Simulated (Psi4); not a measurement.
# CS (carbon monosulfide) at DSD-PBEP86/cc-pVTZ (density fitting for correlation)

What is the vertical singlet–triplet gap of CS (carbon monosulfide) at DSD-PBEP86/cc-pVTZ (density fitting for correlation)? 

The calculation is run with Psi4 1.11.

16 further runs of the same task are left out: 16 that didn't finish.

**Experimental background.**

Carbon monosulfide is a diatomic molecule, described here in the gas phase. The values are compiled ones from reference works.

The equilibrium distance between carbon and sulfur is given as 1.53 Å [5], and a second compilation puts the bond length at 1.5349 Å [7], which rounds to the same figure. The rotational constant of the vibrational ground state, B₀, is 0.817085 cm⁻¹ [9]. Zero-point vibration makes B₀ smaller, by roughly 0.4 %, than the constant Bₑ that follows from a calculated equilibrium bond length.

The electric dipole moment is listed as 1.958 D [4] and as 1.98 D [5], a difference of about 0.02 D.

For the first ionisation energy, one compilation gives 11.33 ± 0.01 eV [1] and another 11.71 eV [2]. The higher figure is an old one and lies well above the usual value of about 11.3 eV, so the lower is to be preferred. Electron spectroscopy gives a vertical ionisation energy of 11.4 eV for the outermost valence shell [3]; this refers to ionisation at the geometry of the neutral molecule, and is to be compared with a calculation in which the ion is not allowed to relax. The electron affinity is small, at 0.21 eV [6] or 0.20 eV [2].

The energy needed to break the molecule into its atoms is listed as 173.6 ± 3.5 kcal/mol [7], an old value; more recent work places it slightly lower. The proton affinity, which measures the energy released when the gaseous molecule takes up a proton, is 791.5 kJ/mol [8].

Sources

[1] a printed reference work, on ionization potentials of gas-phase molecules
[2] a printed reference work, on absolute electronegativity and hardness of atoms and ligands
[3] a printed reference work, on molecular photoionization in astrophysics and aeronomy
[4] a printed reference work, on electric dipole moments of small molecules
[5] a printed reference work, on bond lengths and dipole moments of small molecules
[6] a printed reference work, on molecular dipole moments, polarizabilities and electron affinities
[7] a printed reference work, on bond lengths and energies of heteronuclear diatomics
[8] a printed reference work, on gas-phase proton affinities of small molecules
[9] a printed reference work, on infrared, rotational and Raman spectroscopy of small molecules

This is context; the session makes no direct comparison.

### Step 1. The system as given

The species is CS (2 atoms), meant as a singlet with charge 0. As SMILES, `[C-]#[S+]`. Geometry: the measured bond length.

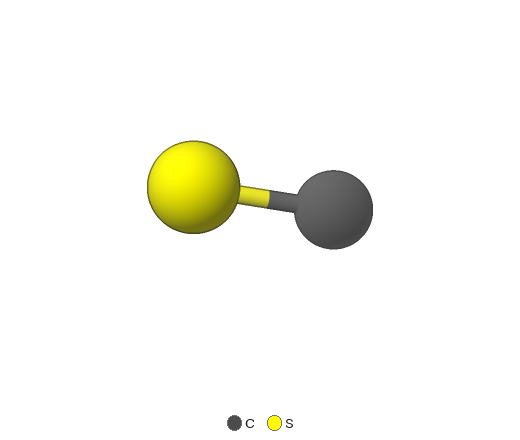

The structure, seen from a chosen angle (carbon dark grey, sulfur yellow).

### Step 2. The energy at DSD-PBEP86/cc-pVTZ (density fitting for correlation)

The input, cs.inp:

```
memory 1600 mb

molecule m {
  C      0.000000     0.000000     0.000000
  S      0.000000     0.000000     1.534941
  symmetry c1
  no_reorient
  no_com
}

set {
  basis cc-pVTZ
  puream true
  e_convergence 1e-09
  d_convergence 1e-08
  scf_type pk
  dft_radial_points 99
  dft_spherical_points 590
  num_frozen_docc 6
}

energy('dsd-pbep86')
```

Run with:

```bash
$ psi4 cs.inp cs.out -n 1
```

cs.out:

```text
[...]
  Running in c1 symmetry.
[...]
  Nuclear repulsion =   33.096394079199136
[...]
  Multiplicity = 1
[...]
  Nalpha       = 11
  Nbeta        = 11
[...]
    Number of basis functions: 64
[...]
   @RKS iter   1:  -435.67666123822386   -5.20773e-01   3.50375e-03 ADIIS/DIIS
[...]
   @RKS iter  10:  -435.70733389607170   -7.95808e-13   1.24035e-09 DIIS
[...]
    Orbital Energies [Eh]
    ---------------------
    Doubly Occupied:
       1A    -90.928001     2A    -10.976690     3A     -8.659433
       4A     -6.432544     5A     -6.432164     6A     -6.432164
       7A     -1.015131     8A     -0.638921     9A     -0.431833
      10A     -0.431833    11A     -0.418745
[...]
  @RKS Final Energy:  -435.70733389607170
   => Energetics <=
    Nuclear Repulsion Energy =             33.0963940791991362
    One-Electron Energy =                -665.7746223421563627
    Two-Electron Energy =                 205.7501435207620943
    DFT Exchange-Correlation Energy =      -8.7792491538766306
    Empirical Dispersion Energy =           0.0000000000000000
    VV10 Nonlocal Energy =                  0.0000000000000000
    Total Energy =                       -435.7073338960717024
[...]
 Multipole Moments:
 ------------------------------------------------------------------------------------
     Multipole            Electronic (a.u.)      Nuclear  (a.u.)        Total (a.u.)
 ------------------------------------------------------------------------------------
 L = 1.  Multiply by 2.5417464519 to convert [e a0] to [Debye]
 Dipole X            :         -0.0000000            0.0000000           -0.0000000
 Dipole Y            :         -0.0000000            0.0000000           -0.0000000
 Dipole Z            :        -45.7454852           46.4098897            0.6644045
 Magnitude           :                                                    0.6644045
[...]
```

It took 2.8 s on 1 thread of AMD EPYC 9R45 (Zen 5), shared host; peak memory 0.64 GiB.

### Step 3. The triplet

The input, input.dat:

```
memory 1600 MB

molecule mol {
  0 3
  C      0.00000000     0.00000000     0.00000000
  S      0.00000000     0.00000000     2.90061811
  units bohr
  symmetry c1
  no_reorient
  no_com
}

set basis cc-pVTZ
set reference uks
set puream true
set e_convergence 1e-09
set d_convergence 1e-08
set scf_type pk
set dft_radial_points 99
set dft_spherical_points 590
set num_frozen_docc 6
set maxiter 100

energy("dsd-pbep86")
```

Run with:

```bash
$ psi4 -n 1 input.dat output.dat
```

output.dat:

```text
[...]
  Running in c1 symmetry.
[...]
  Nuclear repulsion =   33.096394064780903
[...]
  Multiplicity = 3
[...]
  Nalpha       = 12
  Nbeta        = 10
[...]
    Number of basis functions: 64
[...]
   @UKS iter   1:  -435.57016465350421   -4.14277e-01   3.15586e-03 ADIIS/DIIS
[...]
   @UKS iter  16:  -435.60594442085198   -7.95808e-13   3.05445e-09 DIIS
[...]
   @S^2 Observed:                2.175190208E+00
[...]
    Orbital Energies [Eh]
    ---------------------
    Alpha Occupied:
       1A    -90.919449     2A    -10.983755     3A     -8.646375
       4A     -6.424121     5A     -6.420265     6A     -6.414396
       7A     -1.023617     8A     -0.694122     9A     -0.506396
      10A     -0.493529    11A     -0.435997    12A     -0.275382
    Alpha Virtual:
      13A     -0.020948    14A      0.168994    15A      0.297955
      16A      0.341604    17A      0.341965    18A      0.363917
      19A      0.419946    20A      0.440284    21A      0.447178
      22A      0.450321    23A      0.457913    24A      0.534611
      25A      0.559193    26A      0.702287    27A      0.803755
[...]
  @UKS Final Energy:  -435.60594442085198
   => Energetics <=
    Nuclear Repulsion Energy =             33.0963940647809025
    One-Electron Energy =                -665.8161425298239919
    Two-Electron Energy =                 205.9071633034720890
    DFT Exchange-Correlation Energy =      -8.7933592592810061
    Empirical Dispersion Energy =           0.0000000000000000
    VV10 Nonlocal Energy =                  0.0000000000000000
    Total Energy =                       -435.6059444208519835
[...]
 Multipole Moments:
 ------------------------------------------------------------------------------------
     Multipole            Electronic (a.u.)      Nuclear  (a.u.)        Total (a.u.)
 ------------------------------------------------------------------------------------
 L = 1.  Multiply by 2.5417464519 to convert [e a0] to [Debye]
 Dipole X            :         -0.0000000            0.0000000           -0.0000000
 Dipole Y            :          0.0000000            0.0000000            0.0000000
 Dipole Z            :        -46.5748016           46.4098898           -0.1649119
 Magnitude           :                                                    0.1649119
[...]
```

Run time: 4.8 s. Hardware: 1 thread of AMD EPYC 9R45 (Zen 5), shared host; peak memory 0.63 GiB.

### Step 4. Summary of results

At DSD-PBEP86/cc-pVTZ (density fitting for correlation), 6 core orbitals frozen:

```
                                                         quantity          value
                                            singlet: total energy  -435.87206 Eh
                       singlet: HOMO energy (SCF part's orbitals)      -11.39 eV
                       singlet: LUMO energy (SCF part's orbitals)        0.10 eV
                     singlet: HOMO–LUMO gap (SCF part's orbitals)       11.50 eV
                                            triplet: total energy  -435.74177 Eh
triplet: HOMO energy (SCF part's orbitals) (highest over α and β)       -7.49 eV
 triplet: LUMO energy (SCF part's orbitals) (lowest over α and β)       -1.86 eV
                                                    triplet: ⟨S²⟩          2.175
                 vertical energy of the triplet above the singlet       3.545 eV
```

In words: At this shape the triplet lies 3.55 eV (342 kJ/mol) above the singlet. ⟨S²⟩ (triplet) is 2.18 where a pure triplet has 2.00: the reference is spin-contaminated.
